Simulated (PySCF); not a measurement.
**AlCl3 (SMILES [Cl][Al]([Cl])[Cl]) at MVS/cc-pwCVTZ (density fitting with cc-pvqz-jkfit, max memory mb 1860)**

We compute a single-point energy of AlCl3. Input form: a Python script.

The calculation is run with PySCF 2.14.0.

**What is known from experiment.**

The AlCl₃ monomer is a planar molecule of D₃h symmetry, in which three equivalent polar Al–Cl bonds surround an aluminium atom that is short of an electron pair and therefore readily forms the chlorine-bridged dimer Al₂Cl₆.

For the length of these bonds, one reference work gives 2.063 Å from gas electron diffraction [5] and another gives 206.8 pm (2.068 Å) [4], a difference of 0.005 Å. The electron-diffraction distance is averaged over thermal vibration and so exceeds the equilibrium distance of a static calculation, by roughly 0.01 Å.

The valence orbitals appear in the gas-phase photoelectron spectrum, for which a reference work lists six bands. The first four, at 12.01, 12.47, 12.73 and 13.33 eV, are assigned to chlorine π orbitals, and the last two, at 14.04 and 15.97 eV, to σ-bonding orbitals [3]. This count matches the symmetry: in D₃h the six chlorine π orbitals form four levels, two of them doubly degenerate, and the three σ-bonding orbitals form two levels, one of them doubly degenerate. The π bands span 1.32 eV, and the two σ bands lie 1.93 eV apart.

The enthalpy of formation of the gaseous monomer from the elements is given in compilations as −584.50 kJ/mol [1] and −583.2 kJ/mol [2], which differ by 1.3 kJ/mol. Both refer to one mole of AlCl₃ units as separate molecules, so the energy released on dimerisation is not included.

Sources

[1] a printed reference work, on thermochemical data of aluminium and boron compounds
[2] a printed reference work, on standard thermodynamic data of inorganic compounds
[3] a printed reference work, on photoelectron spectra of gaseous metal halides and oxides
[4] a printed reference work, on bond lengths and angles of period 3 molecules
[5] a printed reference work, on gas-phase structures of small inorganic molecules

The runs below aren't set against these values.

### 1 The system as given

AlCl3 has 4 atoms, charge 0, and is taken as a singlet. As SMILES, `[Cl][Al]([Cl])[Cl]`. Geometry: a GFN2-xTB relaxation, a rough one for these elements and not checked as a minimum.

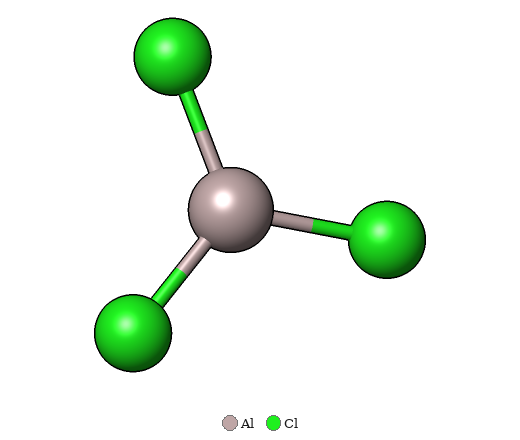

Viewed from a chosen angle; aluminium light grey, chlorine green.

### 2 The energy at MVS/cc-pwCVTZ (density fitting with cc-pvqz-jkfit, max memory mb 1860)

The input, input.xyz:

```xyz
4
AlCl3
Al    -0.000090    -0.000130     0.000260
Cl     2.029580    -0.026890     0.012730
Cl    -0.991250     1.771260    -0.016960
Cl    -1.038240    -1.744250     0.003970
```

The input, job.py:

```python
from pyscf import gto, dft

mol = gto.M(
    atom='input.xyz',
    max_memory=1860,
    verbose=4,
    symmetry=True,
    basis='cc-pwcvtz',
)

ks = dft.RKS(mol, xc='mvs')
ks = ks.density_fit(auxbasis='cc-pvqz-jkfit')
ks.init_guess = '1e'
ks.max_cycle = 73
ks.kernel()

e_tot = ks.e_tot
print('E(%s) = %.9f' % ('MVS', e_tot))
ks.analyze()
```

Launch:

```
$ OMP_NUM_THREADS=1 python job.py
```

Log:

```text
PySCF version 2.14.0

[INPUT] num. atoms = 4
[INPUT] num. electrons = 64
[INPUT] charge = 0
[INPUT] spin (= nelec alpha-beta = 2S) = 0
[INPUT] symmetry True subgroup None
[INPUT] Mole.unit = angstrom
[INPUT] Symbol           X                Y                Z      unit          X                Y                Z       unit  Magmom
[INPUT]  1 Al    -0.000090000000  -0.000130000000   0.000260000000 AA   -0.000170075351  -0.000245664396   0.000491328792 Bohr   0.0
[INPUT]  2 Cl     2.029580000000  -0.026890000000   0.012730000000 AA    3.835350347895  -0.050814735490   0.024056213566 Bohr   0.0
[INPUT]  3 Cl    -0.991250000000   1.771260000000  -0.016960000000 AA   -1.873191020975   3.347196295397  -0.032049755073 Bohr   0.0
[INPUT]  4 Cl    -1.038240000000  -1.744250000000   0.003970000000 AA   -1.961989251568  -3.296154792773   0.007502212715 Bohr   0.0

[... 122 lines left out ...]
MO #11  energy= -7.12947030538537  occ= 2
[... 24 lines left out ...]
MO #36  energy= 0.0736612012775291 occ= 0
[... 24 lines left out ...]
MO #61  energy= 0.525172682682662  occ= 0
[... 24 lines left out ...]
MO #86  energy= 1.74087349318825   occ= 0
[... 24 lines left out ...]
MO #111 energy= 2.16541417829839   occ= 0
[... 24 lines left out ...]
MO #136 energy= 3.0909173948397    occ= 0
[... 24 lines left out ...]
MO #161 energy= 7.11302125797023   occ= 0
[... 24 lines left out ...]
MO #186 energy= 9.62804956334416   occ= 0
[... 24 lines left out ...]
MO #211 energy= 30.7979528210325   occ= 0
[... 24 lines left out ...]
MO #236 energy= 88.2513101223654   occ= 0
[... 243 lines left out ...]
Dipole moment(X, Y, Z, Debye): -0.00057, -0.00228,  0.00144
```

Wall time 82 s (1 thread of Intel Xeon Platinum 8375C at 2.90GHz (Ice Lake), shared host); peak memory 0.86 GiB.

### 3 Summary of results

At MVS/cc-pwCVTZ (density fitting with cc-pvqz-jkfit, max memory mb 1860):

| quantity | value |
| --- | --- |
| total energy | -1623.07754 Eh |
| dipole moment | 0.00 D |
| HOMO energy | -8.61 eV |
| LUMO energy | -1.11 eV |
| HOMO–LUMO gap | 7.50 eV |

What this shows: Mulliken charges run from -0.20 on Cl3 to +0.60 on Al1.
